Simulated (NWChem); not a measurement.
# ICl (iodine monochloride) at HF/3-21G

Aim: the vertical ionisation energy of ICl (iodine monochloride) at HF/3-21G, from 2 runs. 

The results are computed with NWChem 7.3.0.

4 further runs of the same task are left out: 2 that didn't finish, 2 set aside as unsound or not needed. Runs told in other sessions of the task aren't counted.

**Experimental background.**

All values here are compiled ones from reference works and refer to the gas.

Thermochemistry gives a small positive enthalpy of formation from the elements. At 298 K it is 17.5 ± 0.1 kJ/mol [2], and another compilation has a standard value of 4.25 kcal/mol [1], about 18 kJ/mol. At 0 K the values are 19.1 ± 0.1 kJ/mol [2] and 4.574 ± 0.025 kcal/mol [3], which agree within their uncertainties. The reference state of iodine is the crystal, so a calculated formation enthalpy also needs the energy of solid iodine; the dissociation energy avoids this.

For dissociation into atoms, compiled thermochemical data give 49.6 kcal/mol at 298 K [4]. This is slightly low for that temperature, where the usual value is a little over 50 kcal/mol. Other compilations give an experimental bond energy of 50.5 kcal/mol [5] and a dissociation energy of 2.16 eV [6], about 50 kcal/mol. A static calculation without spin-orbit coupling overestimates the dissociation energy by roughly 0.35 eV, mostly because it misses the fine-structure lowering of the free iodine atom, and by a further 0.02 eV or so if zero-point energy is omitted.

Ionisation of the molecule requires 10.088 ± 0.01 eV [2].

For the bond length, a compilation based mainly on molecular spectroscopy gives 2.32 Å [7], and another gives 2.3207 Å [8].

Hyperfine structure in the microwave rotational spectrum gives a ³⁵Cl quadrupole coupling constant, eQq/h, of −82.5 MHz [10]; the same magnitude appears in a second compilation [9]. This is an older result, and later work gives about −86 MHz. For ¹²⁷I the compiled magnitude is 2944 MHz [9], also an old value, with later measurements slightly smaller.

Sources

[1] a printed reference work, on standard formation enthalpies of inorganic substances
[2] a printed reference work, on gas-phase ionization energies and ion thermochemistry of chlorine compounds
[3] a printed reference work, on enthalpies of formation of small gas molecules
[4] a printed reference work, on bond dissociation energies of gaseous molecules
[5] a printed reference work, on polar covalence and bond energies of gaseous halides
[6] a printed reference work, on electron affinities and diatomic molecule dissociation energies
[7] a printed reference work, on bond energies and bond lengths of simple molecules
[8] a printed reference work, on bond force constants and lengths of diatomic molecules
[9] a printed reference work, on nuclear quadrupole coupling in diatomic halides
[10] a printed reference work, on nuclear quadrupole coupling constants and chemical bonding

The runs below aren't set against these values.

**1. Starting point**

ICl: 2 atoms, total charge 0, spin state singlet. SMILES: `ClI`. The coordinates come from a PBE0-D4/def2-TZVP relaxation.

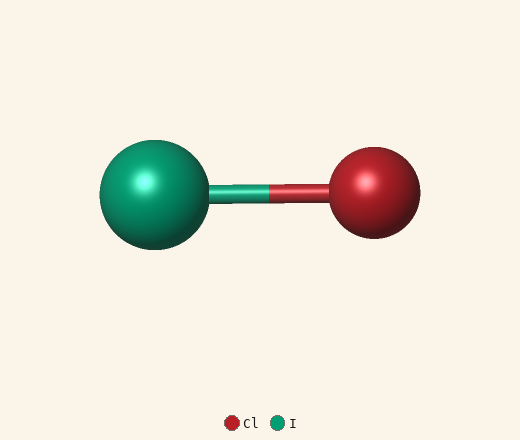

Viewed from a chosen angle; chlorine red, iodine teal.

**2. Energy and gradient at HF/3-21G**

cli.nw

```
START cli
memory total 2200 mb
charge 0
GEOMETRY units angstrom noautosym nocenter noautoz
Cl    0.000000    0.000000   -0.002580
I     0.000000    0.000000    2.309100
END
BASIS spherical bse
Cl library 3-21G
I library 3-21G
END
SCF
thresh 1e-08
maxiter 80
print low
END
TASK scf gradient
```

On the command line:

```bash
$ nwchem cli.nw > cli.out
```

Output, shortened:

```text
[...]
  functions       =    44
[...]
  wavefunction    = RHF
[...]
         Total SCF energy =  -7344.580033166294
      One-electron energy = -10518.904999300918
      Two-electron energy =   2968.072932397805
 Nuclear repulsion energy =    206.252033736818
        Time for solution =      3.5s
[...]
                         RHF ENERGY GRADIENTS
    atom               coordinates                        gradient
                 x          y          z           x          y          z
   1 Cl      0.000000   0.000000  -0.004875   -0.000000   0.000000   0.063804
   2 I       0.000000   0.000000   4.363566    0.000000  -0.000000  -0.063804
 Task  times  cpu:        5.1s     wall:        5.1s
 Total times  cpu:        5.2s     wall:        5.2s
```

Run time: 5.7 s. Hardware: 1 thread of Intel Xeon Platinum 8259CL at 2.50GHz (Skylake/Cascade Lake), shared host; peak memory 0.1 GiB.

**3. The doublet cation: the energy at UHF/3-21G**

run.py

```python
from ase import Atoms
from ase.calculators.nwchem import NWChem

molecule = Atoms(['Cl', 'I'], positions=[
    [-0.000000, 0.000000, -0.002580],
    [0.000000, -0.000000, 2.309100],
])

calc = NWChem(
    label='cli',
    theory='scf',
    memory='2200 mb',
    basis='3-21G',
    basispar='spherical bse',
    charge=1,
    scf={'nopen': '1', 'uhf': None, 'thresh': '1e-08', 'maxiter': '80'},
    task='energy',
)
molecule.calc = calc

print("Total energy (eV):", round(molecule.get_potential_energy(), 6))
```

On the command line:

```bash
$ export ASE_NWCHEM_COMMAND="nwchem PREFIX.nwi > PREFIX.nwo"
$ python run.py
```

Output:

```text
Total energy (eV): -199846.201324
```

The calculator wrote cli.nwi:

```
title "cli"

permanent_dir cli

scratch_dir cli

start cli

geometry units angstrom nocenter noautosym noautoz
  Cl -0.0000000000000000e+00 0.0000000000000000e+00 -2.5799999999999998e-03
  I  0.0000000000000000e+00 -0.0000000000000000e+00 2.3090999999999999e+00
end

charge 1

memory 2200 mb

basis spherical bse noprint
   * library 3-21G
end

scf
  nopen 1
  uhf
  thresh 1e-08
  maxiter 80
end

task scf energy
```

cli.nwo, shortened:

```text
[...]
         Total SCF energy =  -7344.212497865190
      One electron energy = -10497.876646396688
      Two electron energy =   2947.412114794680
 Nuclear repulsion energy =    206.252033736818
[... 7 lines left out ...]
          Final alpha eigenvalues
[... 48 lines left out ...]
          Final beta eigenvalues
[...]
```

Wall time 15 s (1 thread of Intel Xeon Platinum 8259CL at 2.50GHz (Skylake/Cascade Lake), shared host); peak memory 0.1 GiB.

**4. Results**

At HF/3-21G:

```
                                          quantity           value
                         singlet ICl: total energy  -7344.58003 Eh
             singlet ICl: largest force on an atom      3.281 eV/Å
                      doublet cation: total energy  -7344.21250 Eh
doublet cation: HOMO energy (highest over α and β)       -17.65 eV
 doublet cation: LUMO energy (lowest over α and β)        -9.26 eV
                              doublet cation: ⟨S²⟩           0.777
vertical ionisation energy (to the doublet cation)       10.001 eV
```

**Reading.** The vertical ionisation energy comes to 10.00 eV (231 kcal/mol). The largest force (singlet ICl) is 3.28 eV/Å: too large for a shape near rest; a basis without polarisation functions on a geometry from another level can give that. Relativity is left out (singlet ICl) although the molecule holds a heavy atom. Relativity is left out (doublet cation) although the molecule holds a heavy atom.
